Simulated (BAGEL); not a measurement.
# GaCl (SMILES [Cl][Ga]): CASPT2(10,8)/cc-pVTZ (density fitting with cc-pvqz-jkfit)

What is the vertical singlet–triplet gap of GaCl at CASPT2(10,8)/cc-pVTZ (density fitting with cc-pvqz-jkfit)? 

Program for the calculation: BAGEL 1.2.2.

**What is known from experiment.**

Q: How long is the bond?
A: Electronic spectroscopy of the gaseous diatomic gives an equilibrium length r_e of 2.2017 Å for ⁶⁹Ga³⁵Cl in its ¹Σ ground state, as compiled in a reference work [1].

Q: What is the vibrational frequency?
A: The compiled harmonic wavenumber ω_e is 365.3 cm⁻¹ for the same isotopologue and state, also from electronic spectroscopy [1]. It is the harmonic constant, not the observed fundamental.

Q: How strong is the bond?
A: The compiled dissociation energy D₀ of ⁶⁹Ga³⁵Cl is 475 kJ/mol [1]. An older compilation gives 4.9 eV [2], which is the same within rounding. A well depth calculated without spin-orbit coupling should lie above D₀ by roughly 12 kJ/mol, about 2 from zero-point energy and 10 from the spin-orbit lowering of the separated atoms.

Q: Where does the molecule absorb in the ultraviolet?
A: Molecular absorption spectrometry of the gas uses a band at 248.2 nm [2].

Q: What are the nuclear quadrupole couplings?
A: For gallium, a compiled microwave value of e²Qq is −84.7 MHz [3]; a second compilation lists the same magnitude, without the sign, for ⁶⁹Ga [4]. It is an old value and outdated: later work gives a larger magnitude, roughly 92 MHz. For chlorine, the compiled microwave value is −20 MHz [3], also old and doubtful, since later work gives a smaller magnitude.

Sources

[1] a printed reference work, on Group 13 diatomic hydrides and halides
[2] a printed reference work, on molecular absorption spectrometry of diatomic metal halides
[3] a printed reference work, on nuclear quadrupole coupling in group III compounds
[4] a printed reference work, on nuclear quadrupole resonance data for metal compounds

The runs below aren't set against these values.

## (1) The structure to begin with

The species is GaCl (2 atoms), meant as a singlet with charge 0. SMILES: `[Cl][Ga]`. Geometry: a GFN2-xTB relaxation, a rough one for these elements and not checked as a minimum.

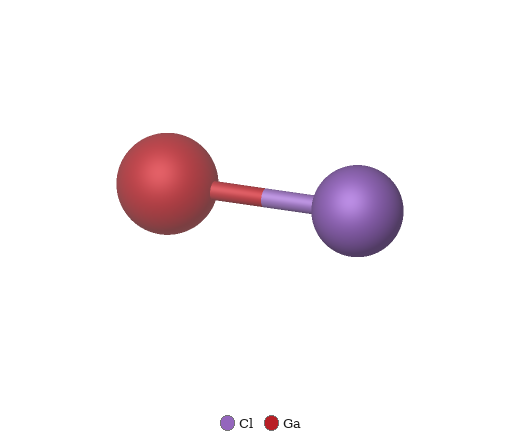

Viewed from a chosen angle; chlorine purple, gallium red.

## (2) A single-point energy at CASPT2(10,8)/cc-pVTZ (density fitting with cc-pvqz-jkfit)

File input.json:

```json
{ "bagel": [

{
  "title": "molecule",
  "basis": "cc-pvtz.json",
  "df_basis": "cc-pvqz-jkfit",
  "angstrom": true,
  "geometry": [
    { "atom": "Cl", "xyz": [       0.000000,       0.000000,       0.000000 ] },
    { "atom": "Ga", "xyz": [       0.000000,       0.000000,       2.168600 ] }
  ]
},

{
  "title": "hf"
},

{
  "title": "casscf",
  "nstate": 1,
  "nact": 8,
  "nclosed": 19,
  "nspin": 0,
  "maxiter": 200,
  "natocc": true
},

{
  "title": "print",
  "file": "orbitals.molden",
  "orbitals": true
},

{
  "title": "smith",
  "method": "caspt2",
  "ms": true,
  "xms": true,
  "sssr": true,
  "shift": 0.0,
  "ncore": 14
}

]}
```

The basis set cc-pVTZ is read from a file made from the Basis Set Exchange's data (not shown).

The run is started by

```sh
BAGEL_NUM_THREADS=1 BAGEL input.json > input.out
```

The log of the run:

```text
* using 1 threads per process

  ===============================================================
  ===============================================================

  *** Geometry ***

  { "atom" : "Cl", "xyz" : [      0.000000,      0.000000,      0.000000 ] },
  { "atom" : "Ga", "xyz" : [      0.000000,      0.000000,      4.098060 ] },

  Number of auxiliary basis functions:      366

  Since a DF basis is specified, we compute 2- and 3-index integrals:
    o Being stored without compression. Storage requirement is 0.017 GB

  Number of basis functions:       77
  Number of electrons      :       48

    * METHOD: MOLECULE                             0.32

  *** RHF ***

  === Nuclear Repulsion ===
   128.5974315333

      * DIIS with orbital gradients will be used.

[... 6 lines left out ...]
    * SCF iteration converged.
[... 1 line left out ...]
    * Permanent dipole moment:
[... 22 lines left out ...]
    * Second-order optimization converged. *
[... 11 lines left out ...]
     * ci vector, state   0, <S^2> = 0.0000
[... 5 lines left out ...]
    * METHOD: CASSCF                               8.41

    * METHOD: PRINT                                0.03

  === SMITH program ===

    * freezing 14 orbitals

    * Approximate memory requirement for SMITH calulation per MPI process:
      o Storage requirement for T-amplitude, lambda, and residual is 0.01 GB
      o Storage requirement for MO integrals is 0.00 GB
    * Calculating and saving rdm4f

    * Zeroth order energy : state  0       -5.6659340226

    * CASPT2 iteration is performed using redundant basis

      ---- iteration ----

        0    -0.27681095     0.00588856      0.14
        1    -0.27795124     0.00062249      0.14
        2    -0.27798118     0.00008003      0.14
        3    -0.27798160     0.00001217      0.14
        4    -0.27798162     0.00000175      0.14
        5    -0.27798162     0.00000028      0.15

      -------------------

    * CASPT2 energy : state  0    -2383.1978446620
        reference weight              0.9113155742

    * METHOD: SMITH                                2.07

  ===============================================================
```

Run time: 12 s. Hardware: 1 thread of AMD EPYC 7B13 (Zen 3), shared host; peak memory 0.23 GiB.

## (3) The triplet at the same level

File caspt2.json:

```json
{ "bagel": [

{
  "title": "molecule",
  "basis": "cc-pvtz.json",
  "df_basis": "cc-pvqz-jkfit",
  "angstrom": true,
  "geometry": [
    { "atom": "Cl", "xyz": [       0.000000,       0.000000,       0.000000 ] },
    { "atom": "Ga", "xyz": [       0.000000,       0.000000,       2.168600 ] }
  ]
},

{
  "title": "hf"
},

{
  "title": "casscf",
  "nstate": 1,
  "nact": 8,
  "nclosed": 19,
  "nspin": 2,
  "maxiter": 200,
  "natocc": true
},

{
  "title": "print",
  "file": "orbitals.molden",
  "orbitals": true
},

{
  "title": "smith",
  "method": "caspt2",
  "ms": true,
  "xms": true,
  "sssr": true,
  "shift": 0.0,
  "ncore": 14
}

]}
```

The basis set cc-pVTZ is read from a file made from the Basis Set Exchange's data (not shown).

The run is started by

```sh
BAGEL_NUM_THREADS=1 BAGEL caspt2.json > caspt2.out
```

The log of the run:

```text
* using 1 threads per process

  ===============================================================
  ===============================================================

  *** Geometry ***

  { "atom" : "Cl", "xyz" : [      0.000000,      0.000000,      0.000000 ] },
  { "atom" : "Ga", "xyz" : [      0.000000,      0.000000,      4.098060 ] },

  Number of auxiliary basis functions:      366

  Since a DF basis is specified, we compute 2- and 3-index integrals:
    o Being stored without compression. Storage requirement is 0.017 GB

  Number of basis functions:       77
  Number of electrons      :       48

    * METHOD: MOLECULE                             0.16

  *** RHF ***

  === Nuclear Repulsion ===
   128.5974315333

      * DIIS with orbital gradients will be used.

[... 6 lines left out ...]
    * SCF iteration converged.
[... 1 line left out ...]
    * Permanent dipole moment:
[... 22 lines left out ...]
    * Second-order optimization converged. *
[... 11 lines left out ...]
     * ci vector, state   0, <S^2> = 2.0000
[... 4 lines left out ...]
    * METHOD: CASSCF                               7.12

    * METHOD: PRINT                                0.02

  === SMITH program ===

    * freezing 14 orbitals

    * Approximate memory requirement for SMITH calulation per MPI process:
      o Storage requirement for T-amplitude, lambda, and residual is 0.01 GB
      o Storage requirement for MO integrals is 0.00 GB
    * Calculating and saving rdm4f

    * Zeroth order energy : state  0       -5.3587005371

    * CASPT2 iteration is performed using redundant basis

      ---- iteration ----

        0    -0.25763028     0.00567659      0.15
        1    -0.25898861     0.00071944      0.14
        2    -0.25903576     0.00009303      0.15
        3    -0.25903666     0.00001855      0.15
        4    -0.25903671     0.00000306      0.15
        5    -0.25903671     0.00000060      0.16

      -------------------

    * CASPT2 energy : state  0    -2383.0749728845
        reference weight              0.9145861384

    * METHOD: SMITH                                1.90

  ===============================================================
```

Wall time 10 s (1 thread of AMD EPYC 7B13 (Zen 3), shared host); peak memory 0.17 GiB.

## (4) Outcome

Level: CASPT2(10,8)/cc-pVTZ (density fitting with cc-pvqz-jkfit), 14 core orbitals frozen.

```
                                        quantity           value
                           singlet: total energy  -2383.19784 Eh
                           triplet: total energy  -2383.07497 Eh
vertical energy of the triplet above the singlet        3.344 eV
```

**Reading.** At this shape the triplet lies 3.34 eV (323 kJ/mol) above the singlet.
